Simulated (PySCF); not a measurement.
**SiF2 (SMILES F[Si]F) at 6 levels**

Aim: a comparison of 6 runs (HF/3-21G, B3LYP/6-31G*, M06-2X/def2-TZVP, PBE0/def2-TZVP, SCS-MP2/def2-TZVP, CCSD(T)/def2-TZVP) of SiF2. 

The calculation is run with PySCF 2.14.0.

3 further runs of the same task are left out: 3 set aside as unsound or not needed. Runs told in other sessions of the task aren't counted.

**Experimental background.**

The species is the free difluorosilylene molecule, with a singlet ground state, X ¹A₁. All values are taken from reference works.

Geometry offers the most direct comparison. Microwave spectroscopy gives an equilibrium Si–F distance of 1.590 Å and an equilibrium F–Si–F angle of 100.8° [5], which correspond to the minimum of a calculated potential surface. The effective r₀ angle is 101.0° [4]. The rotational constants A₀ = 1.021, B₀ = 0.294 and C₀ = 0.228 cm⁻¹ [4] belong to the ground vibrational level, so constants computed from a static geometry differ from them by vibrational averaging.

For the gas, the symmetric stretch is given as 853 cm⁻¹ and the bend as 344 cm⁻¹ [3]. A second compilation puts the bend at 345 cm⁻¹, listed with matrix data but possibly from gas-phase work, and the symmetric and antisymmetric stretches of the matrix-isolated molecule at 851.5 and 864.6 cm⁻¹ [2]. These are observed fundamentals. Harmonic frequencies should lie above them, by roughly 10 cm⁻¹ for the stretches and less for the bend. The matrix values also contain a shift due to the host, which a calculation on the free molecule leaves out.

The electric dipole moment of the singlet is 1.23 ± 0.02 D [1].

Two excited states have r₀ structures from electronic spectroscopy. The triplet ³B₁ has a bond length of 1.586 Å and an angle of 113.1°, and the singlet ¹B₁ has 1.601 Å and 115.9° [3]. The origin T₀₀ of the triplet lies 26319.478 cm⁻¹ above the ground state [3]. It connects the lowest vibrational levels of the two states, so its counterpart is the adiabatic energy difference corrected for the change in zero-point energy, not the vertical excitation energy. The singlet A ¹B₁ is excited from the ground state at 225 nm in laser-induced fluorescence on fluorine-containing plasmas [6]. That wavelength marks a vibronic transition and is likewise no measure of the vertical energy.

The enthalpy of formation is much less settled. The values for the gas are −638 ± 6 kJ/mol at 298 K [9], −619 ± 17 kJ/mol from tensimetric work [7], −587.85 kJ/mol [8] and −582 kJ/mol from transpiration measurements [7]. The first two agree within their uncertainties. The last two are older values and carry less weight. With 56 kJ/mol between the extremes, the set can expose a gross error in a computed enthalpy but cannot rank good methods.

The first ionisation energy of 11.29 ± 0.1 eV, from retarding-potential-difference electron impact [10], is an old threshold. Later values are lower, near 10.8 eV, and it is a poor target for calculation.

Sources

[1] a printed reference work, on gas-phase electric dipole moments of inorganic molecules
[2] a printed reference work, on vibrational frequencies of triatomic metal halides
[3] a printed reference work, on spectroscopy of triatomic heavy carbene analogs
[4] a printed reference work, on rotational constants and geometry of small molecules
[5] a printed reference work, on gas-phase molecular structures of inorganic molecules
[6] a printed reference work, on laser-induced fluorescence detection of plasma species
[7] a printed reference work, on structures and heats of formation of silylenes
[8] a printed reference work, on thermochemical and exergy tables of inorganic chemicals
[9] a printed reference work, on enthalpies of formation of free radicals
[10] a printed reference work, on ionization and appearance potentials of silicon compounds

This is context; the session makes no direct comparison.

### 1 The structure to begin with

SiF2: 3 atoms, total charge 0, spin state singlet. As SMILES, `F[Si]F`. The coordinates come from a PBE0-D4/def2-TZVP relaxation.

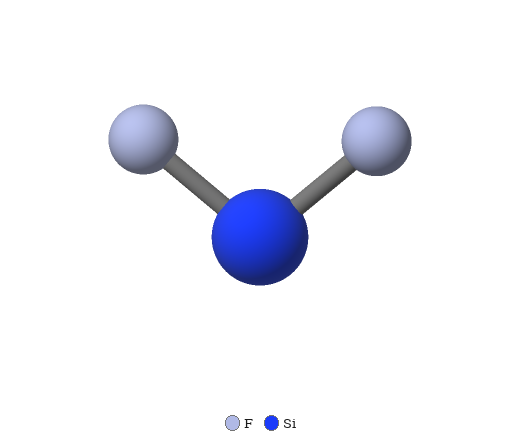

Viewed from a chosen angle; fluorine light blue, silicon blue.

### 2 The energy at HF/3-21G (run 1)

The input, input.py:

```python
# F[Si]F
from pyscf import gto

mol = gto.M(
    atom='''
F      0.166300     1.246800     0.229400
Si    -0.594900    -0.046400    -0.330100
F      0.428600    -1.200400     0.100700
''',
    spin=0,
    max_memory=1860,
    basis='3-21g',
    verbose=4,
)

myscf = mol.RHF()
myscf.conv_tol = 1e-10
myscf.kernel()
if not myscf.converged:
    myscf = myscf.newton().run(myscf.mo_coeff, myscf.mo_occ)

etot = myscf.e_tot
print('E(%s) = %.9f' % ('HF', etot))
```

Command:

```console
$ OMP_NUM_THREADS=1 python input.py
```

Standard output:

```text
PySCF version 2.14.0

[INPUT] num. atoms = 3
[INPUT] num. electrons = 32
[INPUT] charge = 0
[INPUT] spin (= nelec alpha-beta = 2S) = 0
[INPUT] symmetry False subgroup None
[INPUT] Mole.unit = angstrom
[INPUT] Symbol           X                Y                Z      unit          X                Y                Z       unit  Magmom
[INPUT]  1 F      0.166300000000   1.246800000000   0.229400000000 AA    0.314261454515   2.356110532108   0.433503172975 Bohr   0.0
[INPUT]  2 Si    -0.594900000000  -0.046400000000  -0.330100000000 AA   -1.124198071504  -0.087683292180  -0.623798593719 Bohr   0.0
[INPUT]  3 F      0.428600000000  -1.200400000000   0.100700000000 AA    0.809936616989  -2.268427239928   0.190295420744 Bohr   0.0

nuclear repulsion = 100.658413652761
number of shells = 17
number of NR pGTOs = 57
number of NR cGTOs = 31
basis = 3-21g
ecp = {}

******** <class 'pyscf.scf.hf.RHF'> ********
method = RHF
initial guess = minao
damping factor = 0
level_shift factor = 0
DIIS = <class 'pyscf.scf.diis.CDIIS'>
diis_start_cycle = 1
diis_space = 8
diis_damp = 0
SCF conv_tol = 1e-10
SCF conv_tol_grad = None
SCF max_cycles = 50
direct_scf = True
direct_scf_tol = 1e-13
Set gradient conv threshold to 1e-05
Initial guess from minao.
init E= -484.977488802188
  HOMO = -0.302175646649001  LUMO = -0.0174755638553692  gap/eV = 7.74708
cycle= 1 E= -485.231148853106  delta_E= -0.254  |g|= 0.618  |ddm|= 1.66
  HOMO = -0.40734119575191  LUMO = 0.0302365398790321  gap/eV = 11.90710
cycle= 2 E= -485.280785333309  delta_E= -0.0496  |g|= 0.37  |ddm|= 0.649
  HOMO = -0.408838798133105  LUMO = 0.0369301274277722  gap/eV = 12.12999
cycle= 3 E= -485.298688757384  delta_E= -0.0179  |g|= 0.0243  |ddm|= 0.169
  HOMO = -0.402044379794981  LUMO = 0.0429615548219076  gap/eV = 12.10923
cycle= 4 E= -485.299110616699  delta_E= -0.000422  |g|= 0.00676  |ddm|= 0.0553
  HOMO = -0.40221085476995  LUMO = 0.0421233369132725  gap/eV = 12.09095
cycle= 5 E= -485.299148582045  delta_E= -3.8e-05  |g|= 0.0013  |ddm|= 0.0188
  HOMO = -0.40209268259571  LUMO = 0.0421438520856525  gap/eV = 12.08829
cycle= 6 E= -485.299149939003  delta_E= -1.36e-06  |g|= 0.000244  |ddm|= 0.00315
  HOMO = -0.402045446401649  LUMO = 0.0421622452191532  gap/eV = 12.08751
cycle= 7 E= -485.299149982117  delta_E= -4.31e-08  |g|= 3.78e-05  |ddm|= 0.00047
  HOMO = -0.402043739236922  LUMO = 0.0421606970650954  gap/eV = 12.08742
cycle= 8 E= -485.299149983005  delta_E= -8.88e-10  |g|= 5.5e-06  |ddm|= 6.27e-05
  HOMO = -0.402043651097861  LUMO = 0.0421602166382322  gap/eV = 12.08740
cycle= 9 E= -485.299149983027  delta_E= -2.23e-11  |g|= 1.07e-06  |ddm|= 1.11e-05
  HOMO = -0.402043639516223  LUMO = 0.0421602133091841  gap/eV = 12.08740
Extra cycle  E= -485.299149983026  delta_E= 1.36e-12  |g|= 4.46e-07  |ddm|= 1.32e-06
converged SCF energy = -485.299149983026
E(HF) = -485.299149983
```

Wall time 0.89 s (1 thread of Arm Neoverse V1, shared host); peak memory 0.12 GiB.

### 3 The energy at B3LYP/6-31G(d) (spherical functions) (run 2)

The input, job.py:

```python
# F[Si]F
from pyscf import gto, dft

mol = gto.Mole()
mol.atom = '''
F    0.166300   1.246800   0.229400
Si  -0.594900  -0.046400  -0.330100
F    0.428600  -1.200400   0.100700
'''
mol.max_memory = 1860
mol.basis = '6-31g*'
mol.charge = 0
mol.verbose = 3
mol.build()

myscf = dft.RKS(mol, xc='b3lyp')
myscf.grids.level = 5
myscf.conv_tol = 1e-10
myscf.kernel()
if not myscf.converged:
    myscf = myscf.newton().run(myscf.mo_coeff, myscf.mo_occ)

etot = myscf.e_tot
print('E(%s) = %.9f' % ('B3LYP', etot))
```

Command:

```console
$ OMP_NUM_THREADS=1 python job.py
```

Standard output:

```text
converged SCF energy = -489.253851557121
E(B3LYP) = -489.253851557
```

It took 4.5 s on 1 thread of Arm Neoverse V1, shared host; peak memory 0.26 GiB.

Runs 3 to 5 aren't shown in full; the table further down has their settings and results.

### 4 A single-point energy at CCSD(T)/def2-TZVP (run 6)

The input, input.py:

```python
from pyscf import gto, scf, cc

molecule = gto.Mole()
molecule.atom = [
    ('F', (0.166300, 1.246800, 0.229400)),
    ('Si', (-0.594900, -0.046400, -0.330100)),
    ('F', (0.428600, -1.200400, 0.100700)),
]
molecule.verbose = 4
molecule.basis = 'def2-tzvp'
molecule.max_memory = 1860
molecule.spin = 0
molecule.build()

mf = scf.RHF(molecule)
mf.conv_tol = 1e-10
mf.kernel()
if not mf.converged:
    mf = mf.newton().run(mf.mo_coeff, mf.mo_occ)

mycc = cc.CCSD(mf, frozen=7)
mycc.kernel()
e_t = mycc.ccsd_t()
energy = mycc.e_tot + e_t
print('Final energy', energy)
```

Command:

```console
$ OMP_NUM_THREADS=1 python input.py
```

Standard output:

```text
PySCF version 2.14.0

[INPUT] num. atoms = 3
[INPUT] num. electrons = 32
[INPUT] charge = 0
[INPUT] spin (= nelec alpha-beta = 2S) = 0
[INPUT] symmetry False subgroup None
[INPUT] Mole.unit = angstrom
[INPUT] Symbol           X                Y                Z      unit          X                Y                Z       unit  Magmom
[INPUT]  1 F      0.166300000000   1.246800000000   0.229400000000 AA    0.314261454515   2.356110532108   0.433503172975 Bohr   0.0
[INPUT]  2 Si    -0.594900000000  -0.046400000000  -0.330100000000 AA   -1.124198071504  -0.087683292180  -0.623798593719 Bohr   0.0
[INPUT]  3 F      0.428600000000  -1.200400000000   0.100700000000 AA    0.809936616989  -2.268427239928   0.190295420744 Bohr   0.0

nuclear repulsion = 100.658413652761
number of shells = 35
number of NR pGTOs = 155
number of NR cGTOs = 99
basis = def2-tzvp
ecp = {}

[... 39 lines left out ...]
converged SCF energy = -488.010935434472
[... 12 lines left out ...]
Init t2, MP2 energy = -488.60671664912  E_corr(MP2) -0.595781214647316
[... 12 lines left out ...]
CCSD converged
[... 2 lines left out ...]
Final energy -488.63405122975934
```

It took 35 s on 1 thread of Arm Neoverse V1, shared host; peak memory 0.58 GiB.

### 5 All runs side by side

```
run                               level  integration grid  frozen core orbitals  energy (Eh)  dipole moment (D) of the reference  HOMO energy (eV)  LUMO energy (eV)  wall time
  1                            HF/3-21G                 –                     –  -485.299150                                1.52            -10.94              1.15     0.89 s
  2  B3LYP/6-31G* (spherical functions)                 5                     –  -489.253852                                0.90             -7.87             -2.04      4.5 s
  3                    M06-2X/def2-TZVP                 5                     –  -489.292097                                1.26             -9.44             -1.25       20 s
  4                      PBE0/def2-TZVP                 5                     –  -489.060162                                1.09             -8.30             -2.13      9.6 s
  5                   SCS-MP2/def2-TZVP                 –                     7  -488.593038                                1.21            -11.02              0.96      2.5 s
  6                   CCSD(T)/def2-TZVP                 –                     7  -488.634051                                1.21            -11.02              0.96       35 s
```

### 6 Outcome

| quantity | value |
| --- | --- |
| run 6: total energy | -488.63405 Eh |
| run 6: dipole moment (Hartree–Fock density) | 1.21 D |
| run 6: HOMO energy (Hartree–Fock orbitals) | -11.02 eV |
| run 6: LUMO energy (Hartree–Fock orbitals) | 0.96 eV |
| run 6: HOMO–LUMO gap (Hartree–Fock orbitals) | 11.98 eV |
| run 6: correlation energy (7 core orbitals frozen) | -623.1 mEh |
| run 6: (T) correction | -18.53 mEh |
| run 6: T1 diagnostic | 0.015 |

In words: Over runs 1, 2, 3, 4 the dipole moment (its size) runs from 0.90 D (B3LYP/6-31G*) to 1.52 D (HF/3-21G). The two ends differ in method and basis. Over runs 1, 2, 3, 4 the HOMO–LUMO gap runs from 5.82 eV (B3LYP/6-31G*) to 12.09 eV (HF/3-21G). Totals of different functionals can't be ranked against each other. All runs together took 73 s, the longest 35 s.
